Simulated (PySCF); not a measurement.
# triplet CF2 at 6 levels

We compute a comparison of 6 runs (UHF/3-21G, UB3LYP/6-31G*, U-revPBE/def2-TZVPPD, U-wB97M-V/def2-TZVPPD, UM06-2X/def2-TZVPPD, USCS-MP2/def2-TZVPPD) of triplet CF2. Input form: a Python script.

The calculation is run with PySCF 2.14.0.

1 further run of the same task is left out (set aside as unsound or not needed).

**What is known from experiment.**

Difluorocarbene is a bent triatomic molecule with a singlet ground state, X ¹A₁. The values below are for the gas and come from reference works.

The rotational constants of the ground vibrational level are A₀ = 2.947 cm⁻¹, B₀ = 0.417 cm⁻¹ and C₀ = 0.365 cm⁻¹ [6], which make the molecule a nearly prolate asymmetric top. The F–C–F angle is 104.9° in the r₀ structure [6], an effective geometry that includes zero-point motion. The electric dipole moment is given as 0.47 D [4] and 0.46 D [5].

The enthalpy of formation from the elements, derived from a photoionization onset, is −199.7 ± 5.6 kJ/mol at 0 K and −199.2 ± 5.6 kJ/mol at 298 K [1]. Another compiled value at 298 K is −194.1 ± 9.2 kJ/mol [3], which agrees within the uncertainties. An old value for 0 K, −43.6 ± 1.5 kcal/mol [2], or about −180 kJ/mol, is less negative than later work indicates, and its stated uncertainty should not be relied on. In a comparison made through atomization energies, the zero-point energy of CF₂, roughly 18 kJ/mol, has to be subtracted from the static binding energy; it is larger than any of these uncertainties.

The electron affinity is listed as 0.165 ± 0.01 eV [8]. This is an older value, and later work gives about 0.18 eV.

In fluorocarbon plasmas, CF₂ has been detected by laser-induced fluorescence with excitation at 226 nm in the A ¹B₁ ← X ¹A₁ system [7]. That wavelength pumps a high vibronic band. It is neither the absorption maximum nor the band origin, which lies near 270 nm, and so is not a vertical or adiabatic excitation energy.

Sources

[1] a printed reference work, on dissociative photoionization thermochemistry of fluorinated ethenes
[2] a printed reference work, on enthalpies of formation of small gas molecules
[3] a printed reference work, on heats of formation of free radicals
[4] a printed reference work, on electric dipole moments of small molecules
[5] a printed reference work, on gas-phase electric dipole moments of small molecules
[6] a printed reference work, on rotational constants and geometry of small molecules
[7] a printed reference work, on laser-induced fluorescence detection of plasma species
[8] a printed reference work, on electron affinities of molecules and radicals

This is context; the session makes no direct comparison.

### Step 1. The molecule

CF2 has 3 atoms, charge 0, and is taken as a triplet. As SMILES of the parent species, `F[C]F`. Geometry: relaxed at GFN2-xTB. That shape belongs to the parent species and isn't relaxed for this state.

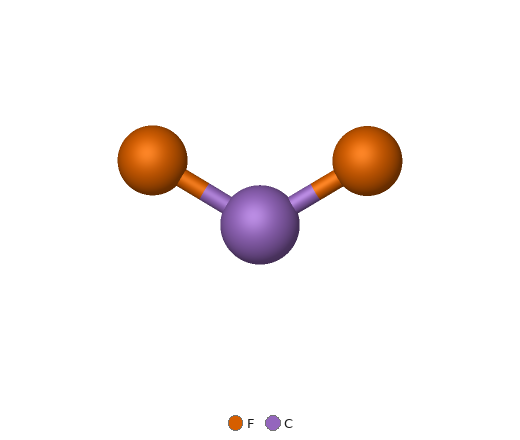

The structure, seen from a chosen angle (fluorine orange, carbon purple).

### Step 2. The energy at UHF/3-21G (run 1)

Input file job.py:

```python
from pyscf import gto

mol = gto.M(
    atom='F 0.396940 1.032800 0.332770; C 0.326820 -0.272180 0.149730; F -0.723760 -0.760620 -0.482500',
    verbose=3,
    spin=2,
    basis='3-21g',
    max_memory=1860,
)

calc0 = mol.UHF()
calc0.conv_tol = 1e-10
calc0.kernel()
if not calc0.converged:
    calc0 = calc0.newton().run(calc0.mo_coeff, calc0.mo_occ)

e_tot = calc0.e_tot
print('E(%s) = %.9f' % ('HF', e_tot))
```

Launch:

```bash
OMP_NUM_THREADS=1 python job.py
```

The log of the run:

```text
WARN: HOMO 0.0357911294222757 >= LUMO -0.237185404358645

converged SCF energy = -235.329782440119  <S^2> = 2.0062526  2S+1 = 3.0041655
E(HF) = -235.329782440
```

Wall time 1.1 s (1 thread of Arm Neoverse N1, shared host); peak memory 0.12 GiB.

### Step 3. The energy at UB3LYP/6-31G(d) (spherical functions) (run 2)

Input file run.py:

```python
from pyscf import gto, dft

system = gto.M(
    atom='F 0.396940 1.032800 0.332770; C 0.326820 -0.272180 0.149730; F -0.723760 -0.760620 -0.482500',
    verbose=3,
    spin=2,
    basis='6-31g*',
    max_memory=1860,
)

ks = dft.UKS(system)
ks.xc = 'b3lyp'
ks.conv_tol = 1e-10
ks.grids.level = 5
ks.kernel()
if not ks.converged:
    ks = ks.newton().run(ks.mo_coeff, ks.mo_occ)

energy = ks.e_tot
print('E = %.10f Eh' % energy)
```

Launch:

```bash
OMP_NUM_THREADS=1 python run.py
```

The log of the run:

```text
WARN: HOMO -0.0833632527163606 >= LUMO -0.256308023178637

converged SCF energy = -237.603411383941  <S^2> = 2.0027902  2S+1 = 3.0018595
E = -237.6034113839 Eh
```

It took 9.3 s on 1 thread of Arm Neoverse N1, shared host; peak memory 0.26 GiB.

Runs 3 to 5 aren't shown in full; the table further down has their settings and results.

### Step 4. A single-point energy at USCS-MP2/def2-TZVPPD (run 6)

Input file run.py:

```python
from pyscf import gto, scf, mp

molecule = gto.M(
    atom=[
    ('F', (0.396940, 1.032800, 0.332770)),
    ('C', (0.326820, -0.272180, 0.149730)),
    ('F', (-0.723760, -0.760620, -0.482500)),
],
    basis='def2-tzvppd',
    charge=0,
    verbose=4,
    spin=2,
    max_memory=1860,
)

hf = scf.UHF(molecule)
hf.conv_tol = 1e-10
hf.kernel()
if not hf.converged:
    hf = hf.newton().run(hf.mo_coeff, hf.mo_occ)

pt = mp.MP2(hf, frozen=3).run()
energy = hf.e_tot + 1.2 * pt.e_corr_os + pt.e_corr_ss / 3
print('E(%s) = %.9f' % ('SCS-MP2', energy))
```

Launch:

```bash
OMP_NUM_THREADS=1 python run.py
```

The log of the run:

```text
PySCF version 2.14.0

[... 38 lines left out ...]
WARN: HOMO 0.0177682836263671 >= LUMO -0.247572318531876
[... 54 lines left out ...]
converged SCF energy = -236.717744797162  <S^2> = 2.0074906  2S+1 = 3.0049896
[... 1 line left out ...]
******** <class 'pyscf.mp.ump2.UMP2'> ********
nocc = (np.int64(10), np.int64(8)), nmo = (114, 114)
frozen orbitals 3
E(UMP2) = -237.317020475268  E_corr = -0.599275678105856
E(SCS-UMP2) = -237.295207330558  E_corr = -0.577462533395325
E_corr(same-spin) = -0.163463400382733
E_corr(oppo-spin) = -0.435812277723123
E(SCS-MP2) = -237.295207331
```

It took 9.3 s on 1 thread of Arm Neoverse N1, shared host; peak memory 0.36 GiB.

### Step 5. The series

```csv
run,level,integration grid,nlc grid,energy (Eh),dipole moment (D) of the reference,HOMO energy (eV),LUMO energy (eV),wall time
1,UHF/3-21G,–,–,-235.329782,1.13,-10.99,1.81,1.1 s
2,UB3LYP/6-31G* (spherical functions),5,–,-237.603411,0.34,-5.34,-3.90,9.3 s
3,U-revPBE/def2-TZVPPD,5,–,-237.654560,0.22,-4.47,–,32 s
4,U-wB97M-V/def2-TZVPPD,5,1,-237.660162,0.35,-8.49,-2.10,2.1 min
5,UM06-2X/def2-TZVPPD,5,–,-237.640523,0.55,-7.83,-3.47,83 s
6,USCS-MP2/def2-TZVPPD,–,–,-237.295207,0.86,-11.29,0.54,9.3 s
```

### Step 6. Outcome

```
                                                         quantity          value
                                              run 6: total energy  -237.29521 Eh
                      run 6: dipole moment (Hartree–Fock density)         0.86 D
run 6: HOMO energy (Hartree–Fock orbitals) (highest over α and β)      -11.29 eV
 run 6: LUMO energy (Hartree–Fock orbitals) (lowest over α and β)        0.54 eV
               run 6: correlation energy (3 core orbitals frozen)     -577.5 mEh
                         run 6: ⟨S²⟩ of the reference determinant          2.007
```

**Reading.** Over runs 1, 2, 3, 4, 5 the dipole moment (its size) runs from 0.22 D (U-revPBE/def2-TZVPPD) to 1.13 D (UHF/3-21G). The two ends differ in method and basis. Totals of different functionals can't be ranked against each other. All runs together took 4.4 min, the longest 2.1 min.
